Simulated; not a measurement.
# NClO (nitrosyl chloride) at 6 levels

We compute a comparison of 6 runs (SVWN5/STO-3G, UPBE0/STO-3G, wB97X/STO-3G, UMP2/STO-3G, CCSD/STO-3G, UCCSD(T)/STO-3G) of NClO (nitrosyl chloride). 

The calculation is run with an electronic-structure code.

50 further runs of the same task are left out: 5 that didn't finish, 45 set aside as unsound or not needed.

**Experimental background.**

Nitrosyl chloride is a bent triatomic molecule in which nitrogen is the central atom, bonded to oxygen and to chlorine. The properties below refer to the gas and are compiled values from reference works.

The Cl–N–O angle is 113.3° in the r0 structure, which is an effective geometry for the ground vibrational level [6]. The rotational constants of that level are A0 = 2.849 cm⁻¹, B0 = 0.191 cm⁻¹ and C0 = 0.179 cm⁻¹ [6]. Since B0 and C0 differ by only 0.012 cm⁻¹ while A0 is some fifteen times larger, the molecule is a near-prolate asymmetric top. Its total dipole moment is 1.9 D [5], and its first ionisation energy is 10.87 ± 0.01 eV [4].

The enthalpy of formation of the gas from the elements is 51.71 kJ/mol at 298.15 K [1]; a second work lists the standard value as 51.7 kJ/mol [3]. For the ideal gas at 0 K it is 12.83 ± 0.2 kcal/mol [2], or about 54 kJ/mol. The difference of about 2 kJ/mol between the two temperatures is in line with the heat contents involved, as the elements together take up slightly more heat on warming than the compound does. Zero-point motion makes the 0 K enthalpy higher, by roughly 0.7 kcal/mol, than the static energy difference between the molecule and its elements.

Sources

[1] a printed reference work, on standard thermodynamic data of inorganic substances
[2] a printed reference work, on enthalpies of formation of small gas molecules
[3] a printed reference work, on standard thermodynamic properties of inorganic substances
[4] a printed reference work, on gas-phase ionization energies and ion thermochemistry of chlorine compounds
[5] a printed reference work, on dielectric and surface properties of inorganic substances
[6] a printed reference work, on rotational constants and geometry of small molecules

The runs below aren't set against these values.

### 1 The molecule

NClO: 3 atoms, total charge 0, spin state singlet. SMILES: `O=NCl`. The Cl3–N2 distance was set to 2.916 Å, away from the relaxed value. At this shape a bond of the SMILES string is far longer than usual.

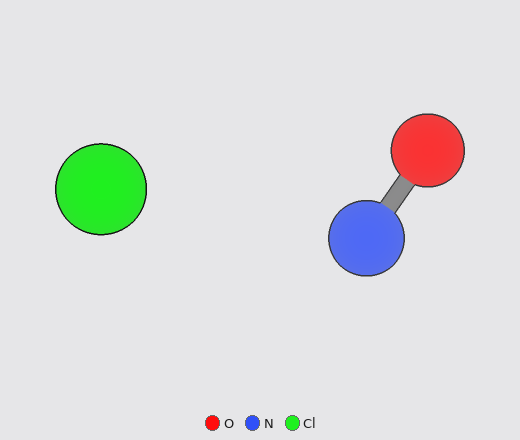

Viewed from a chosen angle; oxygen red, nitrogen blue, chlorine green.

### 2 The energy at SVWN5/STO-3G (run 1)

Contents of in.yaml:

```yaml
basis:
  gaussian: {orbitals: STO-3G}
crystal:
  periodic: [false, false, false]
  atoms:
    - symbol: O
      position_ang: [1.552194, -1.107089, 0.734990]
    - symbol: N
      position_ang: [0.604164, -1.368309, 0.185270]
    - symbol: Cl
      position_ang: [-1.052130, 0.937900, -0.478040]
accuracy: high
hamiltonian: {xc: {name: SVWN5}}
```

Command:

```bash
$ dft run in.yaml --threads 1 --pin off --max-ram 3480MiB --events-out events.jsonl --progress --plain --runs-dir runs
```

The log of the run:

```text
Warning: RAYON_NUM_THREADS=1 ignored (pool sized by the plan → 1); use --threads N
Functional definition: SVWN5
  name "SVWN5"
  exchange = slater_x
  correlation = vwn5_c
305 factors; integrals over basis functions are off by at most 3.2e-8 eV
mean field evaluation 1: about -15796.0911 eV, gradient 2.6e1 eV
mean field evaluation 2: about -15559.1573 eV, gradient 2.2e2 eV
mean field evaluation 4: about -15796.4402 eV, gradient 1.9e1 eV
mean field evaluation 8: about -15799.4911 eV, gradient 1.5e1 eV
mean field evaluation 16: about -15803.0398 eV, gradient 1.3e-5 eV
mean field evaluation 32: about -15798.9171 eV, gradient 3.2e1 eV
mean field evaluation 64: about -15802.9166 eV, gradient 2.2e0 eV
mean field evaluation 96: about -15802.5948 eV, gradient 5.0e0 eV
mean field -15803.03978834 eV, -580.7510005365 hartree, gradient 3.3e-8 eV, S^2 0.000000; 7 other end points of the search recorded, 0 dependent functions left out
reference -15803.03978953 eV, -580.7510005802 hartree; 16, 16 occupied and 3, 3 virtual orbitals, 305 factors
Total energy: -15803.03978953 eV, -580.7510005802 hartree
```

It took 1.6 s on 1 thread of Arm Neoverse V1, shared host.

### 3 The energy at UPBE0/STO-3G (run 2)

Contents of input.yaml:

```yaml
crystal:
  periodic: [false, false, false]
  atoms:
    - symbol: O
      position_ang: [1.552194, -1.107089, 0.734990]
    - symbol: N
      position_ang: [0.604164, -1.368309, 0.185270]
    - symbol: Cl
      position_ang: [-1.052130, 0.937900, -0.478040]
basis:
  gaussian: {orbitals: STO-3G}
magnetization: {spin_polarized: true}
hamiltonian: {xc: pbe0}
accuracy: high
```

Command:

```bash
$ dft run input.yaml --threads 1 --pin off --max-ram 3480MiB --events-out events.jsonl --progress --plain --runs-dir runs
```

The log of the run:

```text
Warning: RAYON_NUM_THREADS=1 ignored (pool sized by the plan → 1); use --threads N
Functional definition: PBE0
  name "PBE0"
  parameter a = 0.25
  parameter kappa = 0.804
  parameter beta = 0.06672455060314922
  exchange = (1 - a)*pbe_x(kappa = kappa, mu = beta*pi^2/3) + a*exact_x
  correlation = pbe_c(beta = beta)
305 factors; integrals over basis functions are off by at most 3.2e-8 eV
mean field evaluation 1: about -15858.7570 eV, gradient 1.1e1 eV
mean field evaluation 2: about -15752.0224 eV, gradient 1.5e1 eV
mean field evaluation 4: about -15859.3712 eV, gradient 5.8e0 eV
mean field evaluation 8: about -15859.7756 eV, gradient 6.6e0 eV
mean field evaluation 16: about -15863.8328 eV, gradient 8.4e-4 eV
mean field evaluation 32: about -15863.8374 eV, gradient 3.4e-1 eV
mean field evaluation 64: about -15864.4331 eV, gradient 7.2e-1 eV
mean field -15864.45398609 eV, -583.0079306756 hartree, gradient 2.0e-8 eV, S^2 0.701754; 10 other end points of the search recorded, 0 dependent functions left out
reference -15864.45398701 eV, -583.0079307096 hartree; 16, 16 occupied and 3, 3 virtual orbitals, 305 factors
Total energy: -15864.45398701 eV, -583.0079307096 hartree
```

It took 5.1 s on 1 thread of Arm Neoverse V1, shared host; peak memory 0.11 GiB.

### 4 The energy at wB97X/STO-3G (run 3)

Contents of run.yaml:

```yaml
crystal:
  periodic: [false, false, false]
  atoms:
    - symbol: O
      position_ang: [1.552194, -1.107089, 0.734990]
    - symbol: N
      position_ang: [0.604164, -1.368309, 0.185270]
    - symbol: Cl
      position_ang: [-1.052130, 0.937900, -0.478040]
basis:
  gaussian:
    orbitals: STO-3G
accuracy: high
hamiltonian:
  xc: {name: wB97X}
```

Command:

```bash
$ dft run run.yaml --threads 1 --pin off --max-ram 3480MiB --events-out events.jsonl --progress --plain --runs-dir runs
```

The log of the run (excerpt; [...] marks lines left out):

```text
Warning: RAYON_NUM_THREADS=1 ignored (pool sized by the plan → 1); use --threads N
Functional definition: wB97X
  name "wB97X"
[...]
      + exact_x_lr(omega)
[...]
      + integral(e_c_pw_opposite_spin*poly(b97_u_opposite, 1, cos1, cos2, cos3, cos4))
305 factors; integrals over basis functions are off by at most 3.2e-8 eV
128 factors; integrals over basis functions are off by at most 1.0e-9 eV
[...]
mean field -15870.01300858 eV, -583.2122209840 hartree, gradient 1.5e-8 eV, S^2 0.000000; 1 other end points of the search recorded, 0 dependent functions left out
reference -15870.01300764 eV, -583.2122209496 hartree; 16, 16 occupied and 3, 3 virtual orbitals, 305 factors
Total energy: -15870.01300764 eV, -583.2122209496 hartree
```

It took 4.5 s on 1 thread of Arm Neoverse V1, shared host; peak memory 0.2 GiB.

Runs 4 to 5 aren't shown in full; the table further down has their settings and results.

### 5 The energy at UCCSD(T)/STO-3G (run 6)

Contents of in.yaml:

```yaml
crystal:
  periodic: [false, false, false]
  atoms:
    - symbol: O
      position_ang: [1.552194, -1.107089, 0.734990]
    - symbol: "N"
      position_ang: [0.604164, -1.368309, 0.185270]
    - symbol: Cl
      position_ang: [-1.052130, 0.937900, -0.478040]
basis:
  gaussian: {orbitals: STO-3G}
accuracy: high
correlation: {method: ccsd_t, frozen_orbitals: {Cl: 5, "N": 1, O: 1}}
magnetization: {spin_polarized: true, initial_magnetization: 0}
scf: {omitted_lower_state_checks: [cluster_reference, increment]}
```

Command:

```bash
$ dft run in.yaml --threads 1 --pin off --max-ram 3480MiB --events-out events.jsonl --progress --plain --runs-dir runs
```

The log of the run:

```text
Warning: RAYON_NUM_THREADS=1 ignored (pool sized by the plan → 1); use --threads N
[... 20 lines left out ...]
7 core orbitals not correlated: weight in the atoms' cores, before any rotation towards them, 1.000 or more for the frozen orbitals, at most 0.000 for the correlated occupied ones
[... 67 lines left out ...]
Total energy: -15842.21142231 eV, -582.1905315334 hartree
Checks for a lower state left out: cluster_reference, increment
```

It took 1.4 s on 1 thread of Arm Neoverse V1, shared host.

### 6 Overview of the runs

| run | level | frozen core orbitals | energy (Eh) | wall time |
| --- | --- | --- | --- | --- |
| 1 | SVWN5/STO-3G | – | -580.751001 | 1.6 s |
| 2 | UPBE0/STO-3G | – | -583.007931 | 5.1 s |
| 3 | wB97X/STO-3G | – | -583.212221 | 4.5 s |
| 4 | UMP2/STO-3G | 7 | -582.167769 | 0.95 s |
| 5 | CCSD/STO-3G | 7 | -582.176156 | 0.26 s |
| 6 | UCCSD(T)/STO-3G | 7 | -582.190532 | 1.4 s |

### 7 Outcome

```
                                          quantity          value
                               run 6: total energy  -582.19053 Eh
run 6: correlation energy (7 core orbitals frozen)     -125.5 mEh
                             run 6: (T) correction      -2.39 mEh
          run 6: ⟨S²⟩ of the reference determinant          1.076
                              run 6: T1 diagnostic          0.034
```

**Reading.** Totals of different functionals can't be ranked against each other. In run 5 the T1 diagnostic is large, so a single reference may not serve. In run 5 the log says that unrestricted orbitals would lower the reference, so the values rest on an unstable closed-shell determinant (other closed-shell runs at this shape may share the fault). In runs 1, 2, 3, 4, 5, 6 the basis is minimal, so the values are rough. Spin contamination of the reference: run 4 ⟨S²⟩ = 1.08, run 6 ⟨S²⟩ = 1.08, run 2 ⟨S²⟩ = 0.70. Where it is this large, the reference is a mixture of spin states, and values that rest on it are in doubt. All runs together took 14 s, the longest 5.1 s.
